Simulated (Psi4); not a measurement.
# KBr (SMILES [K][Br]) at 5 levels

Aim: a comparison of 5 runs (LRC-wPBE/6-311G*, EOM-CCSD/LANL2DZ, UMP2.5/def2-TZVPP, CCSD/STO-3G) of KBr. 

Program for the calculation: Psi4 1.11.

5 further runs of the same task are left out: 4 that didn't finish, 1 set aside as unsound or not needed.

**What is known from experiment.**

Q: How long is the bond?
A: The equilibrium K–Br separation is given as 0.282 nm in a reference work [3]. This applies to the isolated molecule, not to the crystal.

Q: How much energy is needed to break it?
A: Reference works give 3.97 eV [3], 91.5 kcal/mol [4] and 378.7 kJ/mol [2]. The first two agree within rounding, and the third is lower by about 4 kJ/mol, or 0.04 eV. Spin–orbit coupling matters more than this spread: it lowers the ground level of the free bromine atom by about 0.15 eV, so a calculation that omits it gives a dissociation energy too high by about that amount.

Q: How large is the dipole moment?
A: Two compiled magnitudes are 10.63 D [5] and 10.41 D [6]. The second is an older value, and later measurements support the first.

Q: Does the molecule bind an extra electron?
A: Yes. The compiled electron affinity of the neutral molecule is 0.642 ± 0.01 eV [1], so the anion is stable against loss of the electron.

Q: What is known of the field gradient at the bromine nucleus?
A: The quadrupole coupling constant of ⁷⁹Br has a magnitude of 10.244 MHz in a 1955 compilation [7]. Comparing it with a computed field gradient also requires the nuclear quadrupole moment of ⁷⁹Br.

Sources

[1] a printed reference work, on electron affinities of molecules and radicals
[2] a printed reference work, on melting points, boiling points and bond dissociation energies
[3] a printed reference work, on ionic bonding in diatomic molecules
[4] a printed reference work, on polar covalence and bond energies of gaseous halides
[5] a printed reference work, on molecular shape, bond polarity and dipole moments
[6] a printed reference work, on bond lengths and dipole moments of small molecules
[7] a printed reference work, on nuclear quadrupole coupling in diatomic halides

This is context; the session makes no direct comparison.

## 1. The molecule

KBr: 2 atoms, total charge 0, spin state singlet. As SMILES, `[K][Br]`. The coordinates come from a PBE0-D4/def2-TZVP relaxation.

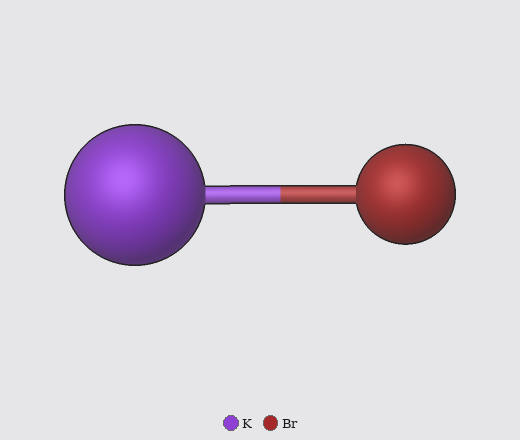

Viewed from a chosen angle; potassium purple, bromine red.

## 2. Energy and one-electron properties at LRC-wPBE/6-311G(d) (DKH3, density fitting) (run 1)

calc.in reads:

```
memory 1.6 GB

molecule geom {
  K      1.227000    -0.459700     0.613400
  Br    -1.197500     0.399500    -0.609300
}

set basis 6-311G*
set scf_type mem_df
set relativistic dkh
set dkh_order 3

e, wfn = energy('lrc-wpbe', return_wfn=True)
oeprop(wfn, 'NO_OCCUPATIONS', 'WIBERG_LOWDIN_INDICES')
```

On the command line:

```console
$ psi4 -n 1 calc.in calc.out
```

calc.out:

```text
[...]
  Running in c2v symmetry.
[...]
  Nuclear repulsion =  123.558984027660927
[...]
  Multiplicity = 1
[...]
  Nalpha       = 27
  Nbeta        = 27
[...]
    Number of basis functions: 83
[...]
   @DF-RKS iter   1: -3202.26648292575601   -5.60841e+00   6.74751e-02 DIIS/ADIIS
[...]
   @DF-RKS iter   8: -3203.01665836333495   -3.35917e-08   9.27074e-07 DIIS
[...]
    Orbital Energies [Eh]
    ---------------------
    Doubly Occupied:
       1A1  -486.770666     2A1  -129.406926     3A1   -63.521468
       4A1   -56.195269     1B1   -56.194963     1B2   -56.194963
       5A1   -13.163257     2B1   -10.478098     2B2   -10.478098
       6A1   -10.477351     7A1    -8.718705     8A1    -6.374318
       3B2    -6.372989     3B1    -6.372989     9A1    -2.448641
       4B2    -2.448254     4B1    -2.448254     1A2    -2.447216
      10A1    -2.447142    11A1    -1.485492     5B2    -0.858853
       5B1    -0.858853    12A1    -0.858506    13A1    -0.753463
      14A1    -0.298352     6B1    -0.287341     6B2    -0.287341
[...]
  @DF-RKS Final Energy: -3203.01665836333495
   => Energetics <=
    Nuclear Repulsion Energy =            123.5589840276609266
    One-Electron Energy =               -4696.1667376809946290
    Two-Electron Energy =                1486.9361420821785487
    DFT Exchange-Correlation Energy =    -117.3450467921793177
    Empirical Dispersion Energy =           0.0000000000000000
    VV10 Nonlocal Energy =                  0.0000000000000000
    Total Energy =                      -3203.0166583633344999
[...]
 Multipole Moments:
 ------------------------------------------------------------------------------------
     Multipole            Electronic (a.u.)      Nuclear  (a.u.)        Total (a.u.)
 ------------------------------------------------------------------------------------
 L = 1.  Multiply by 2.5417464519 to convert [e a0] to [Debye]
 Dipole X            :          0.0000000            0.0000000            0.0000000
 Dipole Y            :          0.0000000            0.0000000            0.0000000
 Dipole Z            :         -1.8689858            6.1963981            4.3274123
 Magnitude           :                                                    4.3274123
[...]
```

Run time: 3.9 s. Hardware: 1 thread of Intel Xeon Platinum 8488C (Sapphire Rapids), shared host; peak memory 0.33 GiB.

## 3. The charge distribution at LRC-wPBE/6-311G(d) (density fitting) (run 2)

brk.json reads:

```json
{
 "schema_name": "qcschema_input",
 "schema_version": 1,
 "molecule": {
  "schema_name": "qcschema_molecule",
  "schema_version": 2,
  "symbols": ["K", "Br"],
  "geometry": [2.31869395, -0.8687071, 1.159158, -2.26294703, 0.75494559, -1.15141013],
  "molecular_charge": 0,
  "molecular_multiplicity": 1
 },
 "driver": "energy",
 "model": {
  "method": "lrc-wpbe",
  "basis": "6-311G*"
 },
 "keywords": {
  "scf_type": "mem_df",
  "scf_properties": ["NO_OCCUPATIONS", "WIBERG_LOWDIN_INDICES"]
 }
}
```

On the command line:

```console
$ psi4 --qcschema brk.json -n 1 --memory 1600MB
```

stdout:

```text
[...]
  Running in c2v symmetry.
[...]
  Nuclear repulsion =  123.558984260641168
[...]
  Multiplicity = 1
[...]
  Nalpha       = 27
  Nbeta        = 27
[...]
    Number of basis functions: 83
[...]
   @DF-RKS iter   1: -3173.02446212755876   -1.41368e+00   4.73271e-02 DIIS/ADIIS
[...]
   @DF-RKS iter   8: -3173.59219913806010   -2.48851e-08   4.24813e-07 DIIS
[...]
    Orbital Energies [Eh]
    ---------------------
    Doubly Occupied:
       1A1  -481.013592     2A1  -128.998508     3A1   -61.824274
       4A1   -55.739357     1B2   -55.739066     1B1   -55.739066
       5A1   -13.063671     2B1   -10.473848     2B2   -10.473848
       6A1   -10.473092     7A1    -8.441385     8A1    -6.311615
       3B2    -6.310355     3B1    -6.310355     9A1    -2.506862
       4B2    -2.506500     4B1    -2.506500     1A2    -2.505528
      10A1    -2.505454    11A1    -1.474494     5B2    -0.859763
       5B1    -0.859763    12A1    -0.859011    13A1    -0.732490
      14A1    -0.299945     6B1    -0.289140     6B2    -0.289140
[...]
  @DF-RKS Final Energy: -3173.59219913806010
   => Energetics <=
    Nuclear Repulsion Energy =            123.5589842606411679
    One-Electron Energy =               -4657.7304646805441735
    Two-Electron Energy =                1476.1061944840932938
    DFT Exchange-Correlation Energy =    -115.5269132022508956
    Empirical Dispersion Energy =           0.0000000000000000
    VV10 Nonlocal Energy =                  0.0000000000000000
    Total Energy =                      -3173.5921991380605505
[...]
 Multipole Moments:
 ------------------------------------------------------------------------------------
     Multipole            Electronic (a.u.)      Nuclear  (a.u.)        Total (a.u.)
 ------------------------------------------------------------------------------------
 L = 1.  Multiply by 2.5417464519 to convert [e a0] to [Debye]
 Dipole X            :          0.0000000            0.0000000            0.0000000
 Dipole Y            :          0.0000000            0.0000000            0.0000000
 Dipole Z            :         -1.8535262            6.1963980            4.3428719
 Magnitude           :                                                    4.3428719
[...]
```

The result, in JSON:

```text
{
 "driver": "energy",
 "model": {
  "method": "lrc-wpbe",
  "basis": "6-311G*"
 },
 "success": true,
 "return_result": -3173.59219913806,
 "properties": {
  "calcinfo_nbasis": 83,
  "calcinfo_nmo": 83,
  "calcinfo_nalpha": 27,
  "calcinfo_nbeta": 27,
  "calcinfo_natom": 2,
  "nuclear_repulsion_energy": 123.55898426064117,
  "return_energy": -3173.59219913806,
  "scf_one_electron_energy": -4657.730464680544,
  "scf_two_electron_energy": 1476.1061944840933,
  "scf_xc_energy": -115.5269132022509,
  "scf_dipole_moment": [6.783222736689222e-66, 0.0, 4.3428718914194295],
  "scf_total_energy": -3173.59219913806,
  "scf_iterations": 8
 }
}
```

It took 3.6 s on 1 thread of Intel Xeon Platinum 8488C (Sapphire Rapids), shared host; peak memory 0.32 GiB.

Runs 3 to 4 aren't shown in full; the table further down has their settings and results.

## 4. The energy at CCSD/STO-3G (run 5)

brk.xyz reads:

```xyz
2
BrK
K      1.227000    -0.459700     0.613400
Br    -1.197500     0.399500    -0.609300
```

run.py reads:

```python
import psi4

psi4.set_memory(1600000000)
psi4.set_num_threads(1)
psi4.core.set_output_file('run.log', False)

with open('brk.xyz') as f:
    atoms = ''.join(f.readlines()[2:])
molecule = psi4.geometry('0 1\n' + atoms + 'symmetry c1\nno_reorient\nno_com')

psi4.set_options({
    'puream': True,
    'e_convergence': 1e-09,
    'd_convergence': 1e-08,
    'scf_type': 'pk',
    'num_frozen_docc': 14,
})

energy_value = psi4.energy('ccsd/STO-3G')
print(f'ccsd/STO-3G energy: {energy_value:.10f} Eh')
```

On the command line:

```console
$ python run.py
```

run.log:

```text
[...]
  Running in c1 symmetry.
[...]
  Nuclear repulsion =  123.558984027660927
[...]
  Multiplicity = 1
[...]
  Nalpha       = 27
  Nbeta        = 27
[...]
    Number of basis functions: 31
[...]
   @RHF iter   1: -3137.75822322130671   -1.67459e+00   4.79894e-03 DIIS/ADIIS
[...]
   @RHF iter   8: -3137.81139688152507   -1.27329e-11   4.34852e-09 DIIS
[...]
    Orbital Energies [Eh]
    ---------------------
    Doubly Occupied:
       1A   -484.226585     2A   -131.980336     3A    -62.958977
       4A    -57.507876     5A    -57.506844     6A    -57.506844
       7A    -14.199355     8A    -11.303912     9A    -11.303912
      10A    -11.303273    11A     -8.918514    12A     -6.666072
      13A     -6.660636    14A     -6.660636    15A     -2.020531
      16A     -2.018628    17A     -2.018628    18A     -2.013026
      19A     -2.013026    20A     -1.706385    21A     -0.922830
      22A     -0.922830    23A     -0.921885    24A     -0.677613
      25A     -0.185313    26A     -0.175350    27A     -0.175350
[...]
  @RHF Final Energy: -3137.81139688152507
   => Energetics <=
    Nuclear Repulsion Energy =            123.5589840276609266
    One-Electron Energy =               -4633.7904336941182919
    Two-Electron Energy =                1372.4200527849325226
    Total Energy =                      -3137.8113968815250701
[...]
 Multipole Moments:
 ------------------------------------------------------------------------------------
     Multipole            Electronic (a.u.)      Nuclear  (a.u.)        Total (a.u.)
 ------------------------------------------------------------------------------------
 L = 1.  Multiply by 2.5417464519 to convert [e a0] to [Debye]
 Dipole X            :         38.2961022          -35.1479611            3.1481411
 Dipole Y            :        -11.0333063            9.9176607           -1.1156456
 Dipole Z            :         19.8629920          -18.2753524            1.5876396
 Magnitude           :                                                    3.6981153
[...]
      * MP2 total energy                      = -3137.830413566384777
[...]
      * CCSD total energy                     = -3137.833967907682108
```

Standard output:

```text
ccsd/STO-3G energy: -3137.8339679077 Eh
```

Wall time 4.8 s (1 thread of Intel Xeon Platinum 8488C (Sapphire Rapids), shared host); peak memory 0.19 GiB.

## 5. All runs side by side

```
run                                                   level        task  integrals   energy (Eh)  HOMO energy (eV)  LUMO energy (eV)  HOMO–LUMO gap (eV)  wall time
  1                LRC-wPBE/6-311G* (DKH3, density fitting)  properties     mem_df  -3203.016658             -7.82             -0.46                7.36      3.9 s
  2                      LRC-wPBE/6-311G* (density fitting)  properties     mem_df  -3173.592199             -7.87             -0.46                7.41      3.6 s
  3  EOM-CCSD/LANL2DZ (core potential, Cartesian functions)     excited         pk    -40.893777             -7.94             -0.40                7.55      5.4 s
  4                          UMP2.5/def2-TZVPP (fitted SCF)      energy         df  -3172.009903             -8.49             -0.25                8.24      5.4 s
  5                                             CCSD/STO-3G      energy         pk  -3137.833968             -4.77              4.08                8.85      4.8 s
```

## 6. What came out

| quantity | value |
| --- | --- |
| run 5: total energy | -3137.83397 Eh |
| run 5: HOMO energy (Hartree–Fock orbitals) | -4.77 eV |
| run 5: LUMO energy (Hartree–Fock orbitals) | 4.08 eV |
| run 5: HOMO–LUMO gap (Hartree–Fock orbitals) | 8.85 eV |
| run 5: correlation energy (14 core orbitals frozen) | -22.6 mEh |
| run 5: T1 diagnostic | 0.010 |

In words: Some runs of one species differ in core potentials or relativity; totals across that change don't compare. In run 5 the basis is minimal, so the values are rough. All runs together took 23 s, the longest 5.4 s.
